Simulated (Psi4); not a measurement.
**PBE/aug-cc-pVDZ (sweep point 4) run of SiH4 (SMILES [SiH4])**

Aim: the energy change on altering one bond length of SiH4 at PBE/aug-cc-pVDZ (sweep point 4), from 2 runs. Input form: a Python script.

Program for the calculation: Psi4 1.11.

**What is known from experiment.**

All values here are for the gas-phase molecule and come from reference works, so they suit general comparison rather than fine tests. The Si–H bond length is given as 1.480 ± 0.005 Å [3], with 1.479 Å [1] and 1.481 Å [2] beside it.

The vibrational fundamentals include the symmetric stretch ν₁ (a₁) at 2187.0 cm⁻¹, the antisymmetric stretch ν₃ (t₂) at 2190.6 cm⁻¹ and the bend ν₄ (t₂) at 914.2 cm⁻¹ [7]. Anharmonicity puts the observed stretches roughly 80 cm⁻¹ below harmonic frequencies, far more than the gap between the two.

The standard enthalpy of formation of the gas is 34.3 kJ/mol [4]; another compilation gives 8.2 kcal/mol at 298.15 K [6], which is the same value within rounding. Relative to a static reaction energy from solid silicon and H₂, zero-point motion raises the enthalpy by about 20 kJ/mol, and thermal terms at room temperature lower it by about 10 kJ/mol.

The first ionisation energy is 11.00 ± 0.02 eV [10]. This corresponds to the adiabatic threshold; vertical ionisation lies more than 1 eV higher, because the cation distorts strongly from the tetrahedral shape.

For the Si 2p core level, Rydberg series limits in soft X-ray absorption lie at 107.2 eV (2p₃/₂) and 107.8 eV (2p₁/₂) [9]. The difference of 0.6 eV is the spin-orbit splitting. Photoelectron spectroscopy gives a Si 2p binding energy of 107.1 eV [12], slightly below both limits.

Gas-kinetic measurements give Arrhenius activation energies for hydrogen abstraction. For attack by CF₃ they are 4.9 kcal/mol with SiH₄ and 6.0 kcal/mol with SiD₄; for CH₃ they are 6.9 and 8.2 kcal/mol [8]. Deuteration thus raises the activation energy by 1.1 and 1.3 kcal/mol, in the direction expected from the lower zero-point energy of the Si–D bond. These are fitted rate parameters, not classical barrier heights.

The remaining values are less secure. The bend ν₂ (e) is listed at 974.6 cm⁻¹ [7], a little above the usual value of about 970 cm⁻¹. Stretching frequencies of 2180 cm⁻¹ (symmetric) and 2183 cm⁻¹ (antisymmetric) [1] are old and several cm⁻¹ too low. A formation enthalpy of 30.54 kJ/mol [5] is likewise an older figure, below the now usual 34 kJ/mol. The average dipole polarizability of 5.44 × 10⁻²⁴ cm³ [11] is unusually high, the usual value being about 4.8 × 10⁻²⁴ cm³.

Sources

[1] a printed reference work, on XH stretching frequencies of simple hydrides
[2] a printed reference work, on equilibrium geometries of small hydride molecules
[3] a printed reference work, on bond lengths and angles of inorganic molecules
[4] a printed reference work, on standard thermodynamic data of inorganic substances
[5] a printed reference work, on standard thermochemical data of inorganic and organic substances
[6] a printed reference work, on standard thermochemical properties of inorganic compounds
[7] a printed reference work, on vibrational frequencies of small polyatomic molecules
[8] a printed reference work, on gas-phase hydrogen abstraction by radicals from silanes
[9] a printed reference work, on synchrotron absorption and photoionization spectroscopy of molecules
[10] a printed reference work, on ionisation energies of gas-phase atoms and small molecules
[11] a printed reference work, on average electric dipole polarizabilities of molecules
[12] a printed reference work, on core-level binding energies from photoelectron spectroscopy

The runs below aren't set against these values.

## 1. The structure to begin with

The species is SiH4 (5 atoms), meant as a singlet with charge 0. As SMILES, `[SiH4]`. The coordinates come from a PBE0-D4/def2-TZVP relaxation.

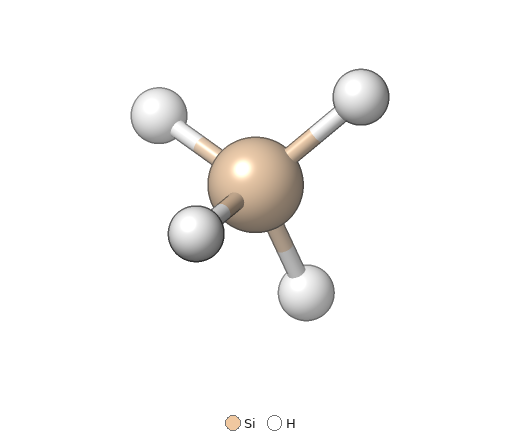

Viewed from a chosen angle; silicon light orange, hydrogen white.

## 2. A single-point energy at PBE/aug-cc-pVDZ (sweep point 4)

Input file run.py:

```python
import psi4

psi4.set_memory('1600 MB')
psi4.set_num_threads(1)
psi4.set_output_file('h4si.out', False)

m = psi4.geometry("""
Si     0.000000     0.000000    -0.000100
H      0.967600    -0.688400     0.890900
H     -1.331000     0.044900     0.656000
H     -0.105100    -0.740300    -1.282600
H      0.468500     1.383800    -0.264200
symmetry c1
""")

psi4.set_options({
    'basis': 'aug-cc-pVDZ',
    'reference': 'rks',
    'puream': True,
    'scf_type': 'pk',
    'dft_radial_points': 99,
    'dft_spherical_points': 590,
})

e, wfn = psi4.energy("pbe", molecule=m, return_wfn=True)
print(f'pbe energy: {e:.10f} Eh')
```

Run with:

```console
python run.py
```

h4si.out:

```text
[...]
  Running in c1 symmetry.
[...]
  Nuclear repulsion =   21.270588269772578
[...]
  Multiplicity = 1
[...]
  Nalpha       = 9
  Nbeta        = 9
[...]
    Number of basis functions: 63
[...]
   @RKS iter   1:  -291.64018222048639   -2.94468e-01   4.25926e-03 DIIS/ADIIS
[...]
   @RKS iter   6:  -291.70605411593056   -8.73268e-09   1.48099e-07 DIIS
[...]
    Orbital Energies [Eh]
    ---------------------
    Doubly Occupied:
       1A    -65.426806     2A     -5.059979     3A     -3.471028
       4A     -3.471027     5A     -3.471027     6A     -0.496290
       7A     -0.312613     8A     -0.312596     9A     -0.312580
[...]
  @RKS Final Energy:  -291.70605411593056
   => Energetics <=
    Nuclear Repulsion Energy =             21.2705882697725777
    One-Electron Energy =                -445.5588898038085972
    Two-Electron Energy =                 154.7606355619795977
    DFT Exchange-Correlation Energy =     -22.1783881438741446
    Empirical Dispersion Energy =           0.0000000000000000
    VV10 Nonlocal Energy =                  0.0000000000000000
    Total Energy =                       -291.7060541159305558
[...]
 Multipole Moments:
 ------------------------------------------------------------------------------------
     Multipole            Electronic (a.u.)      Nuclear  (a.u.)        Total (a.u.)
 ------------------------------------------------------------------------------------
 L = 1.  Multiply by 2.5417464519 to convert [e a0] to [Debye]
 Dipole X            :         -0.0000010            0.0000000           -0.0000010
 Dipole Y            :         -0.0000058            0.0000000           -0.0000058
 Dipole Z            :         -0.0005815            0.0004094           -0.0001721
 Magnitude           :                                                    0.0001722
[...]
```

On the terminal:

```text
pbe energy: -291.7060541159 Eh
```

Wall time 7.5 s (1 thread of AMD EPYC 7R43 (Zen 3), shared host); peak memory 0.85 GiB.

## 3. The distorted shape, same level

Input file calc.py:

```python
import psi4

psi4.set_memory('1600 MB')
psi4.set_num_threads(1)
psi4.set_output_file('run.log', False)

geom = psi4.geometry("""
Si     0.665497    -0.022450    -0.328148
H      1.633097    -0.710850     0.562852
H     -1.331000     0.044900     0.656000
H      0.560397    -0.762750    -1.610648
H      1.133997     1.361350    -0.592248
units angstrom
symmetry c1
""")

options = {'reference': 'rks', 'puream': True, 'scf_type': 'pk', 'dft_radial_points': 99, 'dft_spherical_points': 590}
psi4.set_options(options)

e_tot = psi4.energy("pbe/aug-cc-pVDZ", molecule=geom)
print(f'pbe/aug-cc-pVDZ energy: {e_tot:.10f} Eh')
for k, v in sorted(psi4.core.scalar_variables().items()):
    print(f'{k:45s} {v:18.10f}')
```

Run with:

```console
python calc.py
```

run.log:

```text
[...]
  Running in c1 symmetry.
[...]
  Nuclear repulsion =   19.471059208441027
[...]
  Multiplicity = 1
[...]
  Nalpha       = 9
  Nbeta        = 9
[...]
    Number of basis functions: 63
[...]
   @RKS iter   1:  -291.56292685116330   -3.17058e-01   4.45609e-03 DIIS/ADIIS
[...]
   @RKS iter   8:  -291.64077263024330   -1.56186e-08   2.21424e-07 DIIS
[...]
    Orbital Energies [Eh]
    ---------------------
    Doubly Occupied:
       1A    -65.465222     2A     -5.092238     3A     -3.505524
       4A     -3.502698     5A     -3.502698     6A     -0.494971
       7A     -0.325563     8A     -0.325543     9A     -0.257573
[...]
  @RKS Final Energy:  -291.64077263024330
   => Energetics <=
    Nuclear Repulsion Energy =             19.4710592084410266
    One-Electron Energy =                -441.6333389531201874
    Two-Electron Energy =                 152.5838045747758827
    DFT Exchange-Correlation Energy =     -22.0622974603400159
    Empirical Dispersion Energy =           0.0000000000000000
    VV10 Nonlocal Energy =                  0.0000000000000000
    Total Energy =                       -291.6407726302433048
[...]
 Multipole Moments:
 ------------------------------------------------------------------------------------
     Multipole            Electronic (a.u.)      Nuclear  (a.u.)        Total (a.u.)
 ------------------------------------------------------------------------------------
 L = 1.  Multiply by 2.5417464519 to convert [e a0] to [Debye]
 Dipole X            :          0.9162267           -0.5448509            0.3713758
 Dipole Y            :         -0.0309267            0.0183801           -0.0125466
 Dipole Z            :         -0.4521741            0.2689864           -0.1831877
 Magnitude           :                                                    0.4142887
[...]
```

The script printed:

```text
pbe/aug-cc-pVDZ energy: -291.6407726302 Eh
CURRENT ENERGY                                   -291.6407726302
CURRENT REFERENCE ENERGY                         -291.6407726302
DD SOLVATION ENERGY                                 0.0000000000
DFT FUNCTIONAL TOTAL ENERGY                      -291.6407726302
DFT TOTAL ENERGY                                 -291.6407726302
DFT VV10 ENERGY                                     0.0000000000
DFT XC ENERGY                                     -22.0622974603
GRID ELECTRONS ALPHA                                9.0000000922
GRID ELECTRONS BETA                                 9.0000000922
GRID ELECTRONS TOTAL                               18.0000001844
NUCLEAR REPULSION ENERGY                           19.4710592084
ONE-ELECTRON ENERGY                              -441.6333389531
PCM POLARIZATION ENERGY                             0.0000000000
PE ENERGY                                           0.0000000000
SCF ITERATION ENERGY                             -291.6407726302
SCF ITERATIONS                                      8.0000000000
SCF TOTAL ENERGY                                 -291.6407726302
TWO-ELECTRON ENERGY                               152.5838045748
XC GRID RADIAL POINTS                              99.0000000000
XC GRID SPHERICAL POINTS                          590.0000000000
XC GRID TOTAL POINTS                           283674.0000000000
```

It took 8.7 s on 1 thread of AMD EPYC 7R43 (Zen 3), shared host; peak memory 0.85 GiB.

## 4. Summary of results

Level: PBE/aug-cc-pVDZ (sweep point 4).

```
                                                          quantity          value
                                         first shape: total energy  -291.70605 Eh
                                        first shape: dipole moment         0.00 D
                                          first shape: HOMO energy       -8.51 eV
                                          first shape: LUMO energy       -0.43 eV
                                        first shape: HOMO–LUMO gap        8.07 eV
                                     distorted shape: total energy  -291.64077 Eh
                                    distorted shape: dipole moment         1.05 D
                                      distorted shape: HOMO energy       -7.01 eV
                                      distorted shape: LUMO energy       -2.51 eV
                                    distorted shape: HOMO–LUMO gap        4.50 eV
energy change with the Si1–H3 bond stretched from 1.485 to 2.227 Å       1.776 eV
```

In words: With the Si1–H3 bond stretched from 1.485 to 2.227 Å the energy rises by 1.78 eV (41 kcal/mol). The first shape isn't relaxed at this level, so the change isn't measured from a minimum.
